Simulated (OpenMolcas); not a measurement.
**A workflow on PH (SMILES [PH])**

Aim: a series of 9 runs (ROHF/pcseg-0, CASSCF(6,5)/pcseg-0, CASPT2(6,5)/pcseg-0, CASPT2[IPEA 0](6,5)/pcseg-0, SC-NEVPT2(6,5)/pcseg-0, PC-NEVPT2(6,5)/pcseg-0, MC-PDFT[tPBE](6,5)/pcseg-0, MRCI(6,5)/pcseg-0, and more) of PH. 

The calculation is run with OpenMolcas 26.06.

**Experimental background.**

The values here are for the free PH radical in the gas phase and its deuterated form PD, all taken from reference works. For the X ³Σ⁻ ground state, an equilibrium P–H bond length of 1.422 Å is tabulated [2]. Rotational analysis of the emission bands of ³¹P²H gives r₀ = 1.429 Å in the same state and 1.461 Å in the excited A ³Π state [3], so the bond lengthens by 0.032 Å on excitation. The r₀ values are effective lengths for the lowest vibrational level and include zero-point motion, which makes them longer than the equilibrium length by roughly 0.01 Å.

The rotational constants B₀, from the electronic emission spectrum, are 8.412 cm⁻¹ (X ³Σ⁻) and 8.025 cm⁻¹ (A ³Π) for ³¹P¹H, and 4.363 and 4.175 cm⁻¹ for the same two states of ³¹P²H [3]. Deuteration nearly halves B₀ because it almost doubles the reduced mass, while the drop from X to A in both isotopologues reflects the longer bond of the excited state. These constants also refer to the lowest vibrational level, and so lie slightly below the equilibrium constants.

The harmonic frequency ωₑ of the ground state is tabulated as 2380 cm⁻¹ [2], but this is an old value, and later measurements give about 2365 cm⁻¹. The electron affinity of the neutral radical is 1.03 eV [1].

Sources

[1] a printed reference work, on molecular dipole moments, polarizabilities and electron affinities
[2] a printed reference work, on ab initio calculations of small molecule properties
[3] a printed reference work, on spectroscopic constants of diatomic molecules

This is context; the session makes no direct comparison.

### 1 Starting point

PH: 2 atoms, total charge 0, spin state triplet. As SMILES, `[PH]`. The P1–H2 distance was set to 1.785 Å, away from the relaxed value.

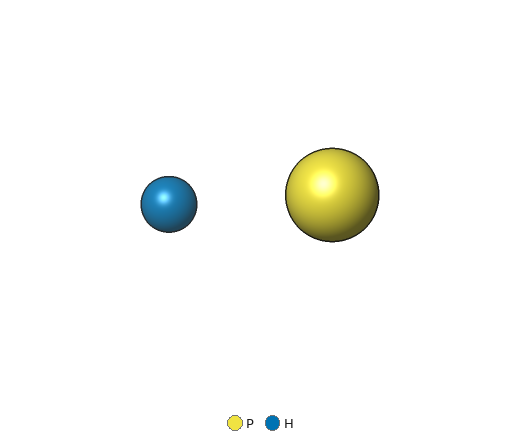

The structure, seen from a chosen angle (phosphorus yellow, hydrogen blue).

### 2 The energy at ROHF/pcseg-0 (run 1)

geom.xyz

```xyz
2

P      0.000000     0.000000    -0.371720
H      0.000000     0.000000     1.413680
```

step1.input

```
&gateway
 baslib=$CurrDir
 coord=geom.xyz
 basis=pcseg-0
 group=NoSym

&seward

&scf
 uhf
 spin=3
 prorbitals=1 1

&rasscf
 fileorb=$Project.UnaOrb
 spin=3
 nactel=2 0 0
 inactive=7
 ras2=2
 outorbitals=Canonical
 orblisting=Nothing
```

The basis set pcseg-0 is read from a file made from the Basis Set Exchange's data (not shown).

Run with:

```sh
export MOLCAS_MEM=1860
pymolcas step1.input > step1.log
```

The log of the run:

```text
--- Start Module: gateway ---
[...]
--- Stop Module: gateway /rc=_RC_ALL_IS_WELL_ ---
[...]
      Basis functions           15
[...]
--- Start Module: scf ---
[...]
       Convergence after  17 Iterations
[...]
::    Total SCF energy                               -340.8226730670
[...]
      Total spin, S                                     1.0397863159
[...]
--- Stop Module: scf /rc=_RC_ALL_IS_WELL_ ---
--- Start Module: rasscf ---
[...]
      Number of active orbitals                  2
[...]
      Spin quantum number                      1.0
[...]
      Active orbitals                            2
[...]
      Number of CSFs                             1
[...]
      Number of root(s) required                 1
[...]
      Convergence after  7 iterations
[...]
      printout of CI-coefficients larger than  0.05 for root  1
      energy=    -340.817531
      conf/sym  11     Coeff  Weight
             1  uu   1.00000 1.00000
      Natural orbitals and occupation numbers for root  1
      sym 1:   1.000000   1.000000
      ************************************************************************************************************************
      *                                                    Final results                                                     *
[...]
::    RASSCF root number  1 Total energy:   -340.81753070
[...]
      Total electronic charge=   16.000000
      Total            charge=   -0.000000
[...]
      Dipole Moment (debye):
      Origin of the operator (angstrom)=    0.0000    0.0000   -0.3155
                   X= -1.5020E-15               Y= -9.1651E-17               Z=  1.1065E-01           Total=  1.1065E-01
      Quadrupole Moment (debye*angstrom):
[...]
--- Stop Module: rasscf /rc=_RC_ALL_IS_WELL_ ---
[...]
```

Run time: 1.4 s. Hardware: 1 thread of Intel Xeon 6975P-C (Granite Rapids), shared host; peak memory 0.37 GiB.

### 3 A single-point energy at CASSCF(6,5)/pcseg-0 (run 2)

geom.xyz is that of step 2.

step2.inp

```
>>> EXPORT MOLCAS_PRINT=2

&GATEWAY
  BasLib=$CurrDir
  Coord=geom.xyz
  Basis=pcseg-0
  Group=NoSym

&SEWARD

&RASSCF
  FileOrb=$CurrDir/step1.RasOrb
  Spin=3
  Nactel=6 0 0
  Inactive=5
  Ras2=5
  OrbListing=Nothing
```

The basis set pcseg-0 is read from a file made from the Basis Set Exchange's data (not shown).

Run with:

```sh
export MOLCAS_MEM=1860
pymolcas step2.inp > step2.log
```

The log of the run:

```text
--- Start Module: gateway ---
[...]
--- Stop Module: gateway /rc=_RC_ALL_IS_WELL_ ---
--- Start Module: seward ---
[...]
      Basis functions           15
--- Stop Module: seward /rc=_RC_ALL_IS_WELL_ ---
--- Start Module: rasscf ---
[...]
      Number of active orbitals                  5
[...]
      Spin quantum number                      1.0
[...]
      Active orbitals                            5
[...]
      Number of CSFs                            45
[...]
      Number of root(s) required                 1
[...]
      Convergence after  9 iterations
[...]
      printout of CI-coefficients larger than  0.05 for root  1
      energy=    -340.850211
      conf/sym  11111     Coeff  Weight
             1  22uu0  -0.97435 0.94936
             8  2uduu   0.07235 0.00524
            15  2uuud  -0.05900 0.00348
            30  20uu2   0.19495 0.03800
      Natural orbitals and occupation numbers for root  1
      sym 1:   1.997124   1.913386   1.000000   1.000000   0.089490
      ************************************************************************************************************************
      *                                                    Final results                                                     *
[...]
::    RASSCF root number  1 Total energy:   -340.85021082
[...]
      Total electronic charge=   16.000000
      Total            charge=   -0.000000
[...]
      Dipole Moment (debye):
      Origin of the operator (angstrom)=    0.0000    0.0000   -0.3155
                   X= -1.3881E-14               Y= -1.0985E-13               Z=  2.3665E-01           Total=  2.3665E-01
      Quadrupole Moment (debye*angstrom):
[...]
--- Stop Module: rasscf /rc=_RC_ALL_IS_WELL_ ---
[...]
```

It took 1.1 s on 1 thread of Intel Xeon 6975P-C (Granite Rapids), shared host; peak memory 0.37 GiB.

Runs 3 to 6 aren't shown in full; the table further down has their settings and results.

### 4 The energy at MC-PDFT[tPBE](6,5)/pcseg-0 (run 7)

geom.xyz is that of step 3.

step7.input

```
* HP MC-PDFT
>>> EXPORT MOLCAS_PRINT=2

&GATEWAY
 BasLib=$CurrDir
 Coord=geom.xyz
 Basis=pcseg-0
 Group=NoSym

&SEWARD

&RASSCF
 FileOrb=$CurrDir/step2.RasOrb
 Spin=3
 Nactel=6 0 0
 Inactive=5
 Ras2=5
 OrbListing=Nothing

&MCPDFT
 KSDFT=T:PBE
```

The basis set pcseg-0 is read from a file made from the Basis Set Exchange's data (not shown).

Run with:

```sh
export MOLCAS_MEM=1860
pymolcas step7.input > step7.log
```

The log of the run:

```text
--- Start Module: gateway ---
[...]
--- Stop Module: gateway /rc=_RC_ALL_IS_WELL_ ---
[...]
      Basis functions           15
[...]
--- Start Module: rasscf ---
[...]
      Number of active orbitals                  5
[...]
      Spin quantum number                      1.0
[...]
      Active orbitals                            5
[...]
      Number of CSFs                            45
[...]
      Number of root(s) required                 1
[...]
      Convergence after  4 iterations
[...]
      printout of CI-coefficients larger than  0.05 for root  1
      energy=    -340.850211
      conf/sym  11111     Coeff  Weight
             1  22uu0  -0.97435 0.94936
             8  2uduu   0.07235 0.00524
            15  2uuud  -0.05900 0.00348
            30  20uu2   0.19495 0.03800
      Natural orbitals and occupation numbers for root  1
      sym 1:   1.997124   1.913386   1.000000   1.000000   0.089490
      ************************************************************************************************************************
      *                                                    Final results                                                     *
[...]
::    RASSCF root number  1 Total energy:   -340.85021082
[...]
      Total electronic charge=   16.000000
      Total            charge=   -0.000000
[...]
      Dipole Moment (debye):
      Origin of the operator (angstrom)=    0.0000    0.0000   -0.3155
                   X= -1.0435E-14               Y=  8.1891E-14               Z=  2.3665E-01           Total=  2.3665E-01
      Quadrupole Moment (debye*angstrom):
[...]
--- Stop Module: rasscf /rc=_RC_ALL_IS_WELL_ ---
--- Start Module: mcpdft ---
[...]
::    MCPDFT root number  1 Total energy:   -341.28255358
--- Stop Module: mcpdft /rc=_RC_ALL_IS_WELL_ ---
[...]
```

Run time: 1.1 s. Hardware: 1 thread of Intel Xeon 6975P-C (Granite Rapids), shared host; peak memory 0.37 GiB.

Run 8 isn't shown in full; the table further down has it.

### 5 A single-point energy at MRACPF(6,5)/pcseg-0 (run 9)

geom.xyz is that of step 4.

step9.inp

```
&GATEWAY
  BasLib=$CurrDir
  Coord=geom.xyz
  Basis=pcseg-0
  Group=NoSym

&SEWARD

&RASSCF
  FileOrb=$CurrDir/step2.RasOrb
  Spin=3
  Nactel=6 0 0
  Inactive=5
  Ras2=5
  OrbListing=Nothing

&MOTRA
  LumOrb
  Frozen=5

&GUGA
  Electrons=6
  Spin=3
  Inactive=0
  Active=5
  CIAll=1

&MRCI
  ACPF
```

The basis set pcseg-0 is read from a file made from the Basis Set Exchange's data (not shown).

Run with:

```sh
export MOLCAS_MEM=1860
pymolcas step9.inp > step9.log
```

The log of the run:

```text
--- Start Module: gateway ---
[...]
--- Stop Module: gateway /rc=_RC_ALL_IS_WELL_ ---
[...]
      Basis functions           15
[...]
      Number of active orbitals                  5
[...]
      Spin quantum number                      1.0
[...]
      Active orbitals                            5
[...]
      Number of CSFs                            45
[...]
      Number of root(s) required                 1
[...]
      Convergence after  4 iterations
[...]
      printout of CI-coefficients larger than  0.05 for root  1
      energy=    -340.850211
      conf/sym  11111     Coeff  Weight
             1  22uu0  -0.97435 0.94936
             8  2uduu   0.07235 0.00524
            15  2uuud  -0.05900 0.00348
            30  20uu2   0.19495 0.03800
      Natural orbitals and occupation numbers for root  1
      sym 1:   1.997124   1.913386   1.000000   1.000000   0.089490
      ************************************************************************************************************************
      *                                                    Final results                                                     *
[...]
::    RASSCF root number  1 Total energy:   -340.85021082
[...]
      Dipole Moment (debye):
      Origin of the operator (angstrom)=    0.0000    0.0000   -0.3155
                   X= -1.0435E-14               Y=  8.1891E-14               Z=  2.3665E-01           Total=  2.3665E-01
      Quadrupole Moment (debye*angstrom):
[...]
--- Start Module: guga ---
[...]
       USE THE DEFAULT ACPF G-VALUE GFAC=  0.33333333333333331
[...]
    MR ACPF CALCULATION.
[...]
            REFERENCE CI ENERGY:  -340.85021082
[...]
        ACPF CORRELATION ENERGY:    -0.02049612
                    ACPF ENERGY:  -340.87070694
[...]
      Total electronic charge=   16.000000
      Total            charge=   -0.000000
[...]
  ACPF State   1     Total energy:   -340.87070694
[...]
```

It took 1.1 s on 1 thread of Intel Xeon 6975P-C (Granite Rapids), shared host; peak memory 0.37 GiB.

### 6 Overview of the runs

```
run                        level   active rule  inactive  energy (Eh)  dipole moment (D) of the reference  wall time
  1                 ROHF/pcseg-0             –         –  -340.817531                                0.11      1.4 s
  2          CASSCF(6,5)/pcseg-0  full valence         5  -340.850211                                0.24      1.1 s
  3          CASPT2(6,5)/pcseg-0  full valence         5  -340.866333                                0.24      1.1 s
  4  CASPT2[IPEA 0](6,5)/pcseg-0  full valence         5  -340.867161                                0.24      1.1 s
  5       SC-NEVPT2(6,5)/pcseg-0  full valence         5  -340.864940                                0.24      1.1 s
  6       PC-NEVPT2(6,5)/pcseg-0  full valence         5  -340.865056                                0.24      1.1 s
  7   MC-PDFT[tPBE](6,5)/pcseg-0  full valence         5  -341.282554                                0.24      1.1 s
  8            MRCI(6,5)/pcseg-0  full valence         5  -340.870555                                0.24      1.2 s
  9          MRACPF(6,5)/pcseg-0  full valence         5  -340.870707                                0.24      1.1 s
```

### 7 What came out

| quantity | value |
| --- | --- |
| run 9, MRACPF(6,5)/pcseg-0: total energy | -340.87071 Eh |
| run 9, MRACPF(6,5)/pcseg-0: dipole moment (CASSCF density) | 0.24 D |

Below the ROHF energy at the same shape and in the same basis (pcseg-0): CASSCF(6,5) -32.7 mEh; CASPT2(6,5) -48.8 mEh; CASPT2[IPEA 0](6,5) -49.6 mEh; SC-NEVPT2(6,5) -47.4 mEh; PC-NEVPT2(6,5) -47.5 mEh; MRCI(6,5) -53.0 mEh. Active-space methods hold only the correlation inside their space unless a perturbation or CI step follows. All runs together took 10 s, the longest 1.4 s.
